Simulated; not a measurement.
# BrCl (bromine chloride) at HSE06/STO-3G

What is the vertical electron affinity of BrCl (bromine chloride) at HSE06/STO-3G? 

The results are computed with an electronic-structure code.

44 further runs of the same task are left out: 6 that didn't finish, 38 set aside as unsound or not needed.

**What is known from experiment.**

The values below refer to the gaseous diatomic molecule and come from reference works.

Microwave spectroscopy gives an equilibrium bond length r_e of 2.136091 ± 0.000021 Å [4]. Other compiled bond lengths are 2.138 Å [6] and 2.14 Å, the latter resting mainly on molecular spectroscopy [5]. Because r_e refers to the minimum of the potential curve, it can be compared directly with a calculated minimum, without a vibrational correction.

The energy for dissociation into gaseous Br and Cl atoms is listed as 51.5 kcal/mol at 298 K [1]. Compiled bond energies are 51.5 kcal/mol [2] and 52.1 kcal/mol [3]. The formation enthalpy at 298 K, combined with the well-known enthalpies of the atoms, leads to slightly more than 52 kcal/mol, which favours the higher figure at that temperature. A static calculation without spin–orbit coupling should give a larger well depth. Fine structure of the separated atoms, chiefly bromine, lowers the measured energy by about 4 kcal/mol, and zero-point motion lowers it by a further 0.6 kcal/mol or so. Thermal enthalpy at 298 K restores about 0.7 kcal/mol.

The standard enthalpy of formation of the gas is 14.6 kJ/mol [7], also given as 3.50 kcal/mol at 298 K [8]. At 0 K it is 5.28 kcal/mol [9]. The two temperatures involve different reference states, since bromine is liquid at 298 K and crystalline at 0 K.

The electric dipole moment has a magnitude of 0.52 D [10].

The nuclear quadrupole coupling constant eQq/h of ³⁵Cl, from hyperfine structure in the microwave rotational spectrum, is −103.6 MHz [12]; a 1955 compilation gives the same magnitude [11]. This is an early value, and later microwave work puts the magnitude roughly 1 % lower. For ⁷⁹Br the magnitude is 876.8 MHz [11].

Sources

[1] a printed reference work, on bond dissociation energies of gaseous molecules
[2] a printed reference work, on lone pairs, electronegativity and diatomic bond energies
[3] a printed reference work, on bond properties of heteronuclear diatomic molecules
[4] a printed reference work, on nuclear moments and diatomic microwave bond lengths
[5] a printed reference work, on bond energies and bond lengths of simple molecules
[6] a printed reference work, on bond force constants and lengths of diatomic molecules
[7] a printed reference work, on standard thermodynamic properties of inorganic substances
[8] a printed reference work, on thermodynamic properties of gaseous interhalogen compounds
[9] a printed reference work, on thermochemical properties of bromine and cadmium compounds
[10] a printed reference work, on molecular shape, bond polarity and dipole moments
[11] a printed reference work, on nuclear quadrupole coupling in diatomic halides
[12] a printed reference work, on nuclear quadrupole coupling constants and chemical bonding

The runs below aren't set against these values.

**1. The molecule**

BrCl: 2 atoms, total charge 0, spin state singlet. As SMILES, `ClBr`. Geometry: the measured bond length.

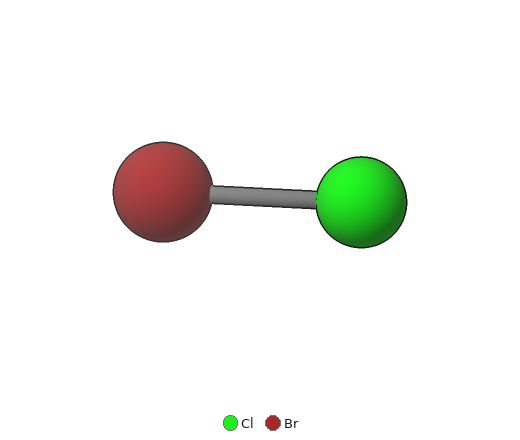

The structure, seen from a chosen angle (chlorine green, bromine red).

**2. A single-point energy at HSE06/STO-3G**

Input file input.yaml:

```yaml
crystal:
  periodic: [false, false, false]
  atoms:
    - symbol: Cl
      position_ang: [0.000000, 0.000000, 0.000000]
    - symbol: Br
      position_ang: [0.000000, 0.000000, 2.136065]
basis:
  gaussian: {orbitals: STO-3G}
accuracy: high
hamiltonian: {xc: {name: HSE06}}
```

Run with:

```console
$ dft run input.yaml --threads 1 --pin off --max-ram 2610MiB --events-out events.jsonl --progress --plain --runs-dir runs
```

What it wrote:

```text
Warning: RAYON_NUM_THREADS=1 ignored (pool sized by the plan → 1); use --threads N
Functional definition: HSE06
  name "HSE06"
  parameter a = 0.25
  parameter omega = 0.11/bohr
  exchange = pbe_x - a*pbe_x_sr(omega) + a*exact_x_sr(omega)
  correlation = pbe_c
370 factors; integrals over basis functions are off by at most 6.0e-9 eV
44 factors; integrals over basis functions are off by at most 1.2e-9 eV
mean field evaluation 1: about -81656.0825 eV, gradient 5.4e0 eV
mean field evaluation 2: about -81656.1505 eV, gradient 4.4e0 eV
mean field evaluation 4: about -81656.2715 eV, gradient 5.1e-3 eV
mean field evaluation 8: about -81656.2846 eV, gradient 9.8e-5 eV
mean field -81656.28458351 eV, -3000.8131098264 hartree, gradient 7.0e-10 eV, S^2 0.000000; 0 other end points of the search recorded, 0 dependent functions left out
reference -81656.28458470 eV, -3000.8131098700 hartree; 26, 26 occupied and 1, 1 virtual orbitals, 370 factors
Total energy: -81656.28458470 eV, -3000.8131098700 hartree
```

Run time: 1.2 s. Hardware: 1 thread of Intel Xeon Platinum 8259CL at 2.50GHz (Skylake/Cascade Lake), shared host; peak memory 0.11 GiB.

**3. The doublet anion, same level**

Input file job.yaml:

```yaml
crystal:
  periodic: [false, false, false]
  atoms:
    - {symbol: Cl, position_ang: [0.000000, 0.000000, 0.000000]}
    - {symbol: Br, position_ang: [0.000000, 0.000000, 2.136065]}
basis:
  gaussian: {orbitals: STO-3G}
total_charge: -1
magnetization: {spin_polarized: true, initial_magnetization: 1}
hamiltonian: {xc: {name: HSE06}}
accuracy: high
```

Run with:

```console
$ dft run job.yaml --threads 1 --pin off --max-ram 2610MiB --events-out events.jsonl --progress --plain --runs-dir runs
```

What it wrote (excerpt; [...] marks lines left out):

```text
Warning: RAYON_NUM_THREADS=1 ignored (pool sized by the plan → 1); use --threads N
[... 6 set-up lines as earlier in the session ...]
370 factors; integrals over basis functions are off by at most 6.0e-9 eV
44 factors; integrals over basis functions are off by at most 1.2e-9 eV
mean field evaluation 1: about -81652.7859 eV, gradient 1.5e0 eV
mean field evaluation 2: about -81652.8179 eV, gradient 1.1e-1 eV
mean field evaluation 4: about -81652.8421 eV, gradient 1.1e-1 eV
mean field evaluation 8: about -81652.8423 eV, gradient 8.4e-7 eV
mean field -81652.84229634 eV, -3000.6866081063 hartree, gradient 9.8e-9 eV, S^2 0.750000; 0 other end points of the search recorded, 0 dependent functions left out
reference -81652.84229756 eV, -3000.6866081509 hartree; 27, 26 occupied and 0, 1 virtual orbitals, 370 factors
Total energy: -81652.84229756 eV, -3000.6866081509 hartree
```

Wall time 1.9 s (1 thread of Intel Xeon Platinum 8259CL at 2.50GHz (Skylake/Cascade Lake), shared host); peak memory 0.15 GiB.

**4. Results**

At HSE06/STO-3G:

| quantity | value |
| --- | --- |
| singlet BrCl: total energy | -3000.81311 Eh |
| doublet anion: total energy | -3000.68661 Eh |
| doublet anion: ⟨S²⟩ | 0.750 |
| vertical electron affinity (to the doublet anion) | -3.442 eV |

**Reading.** The anion lies 3.44 eV (79 kcal/mol) above the neutral: the electron isn't bound at this level, and such a value depends on the basis. Without diffuse functions anions come out too high. In a minimal basis such a difference can be off by several eV, whatever the method.
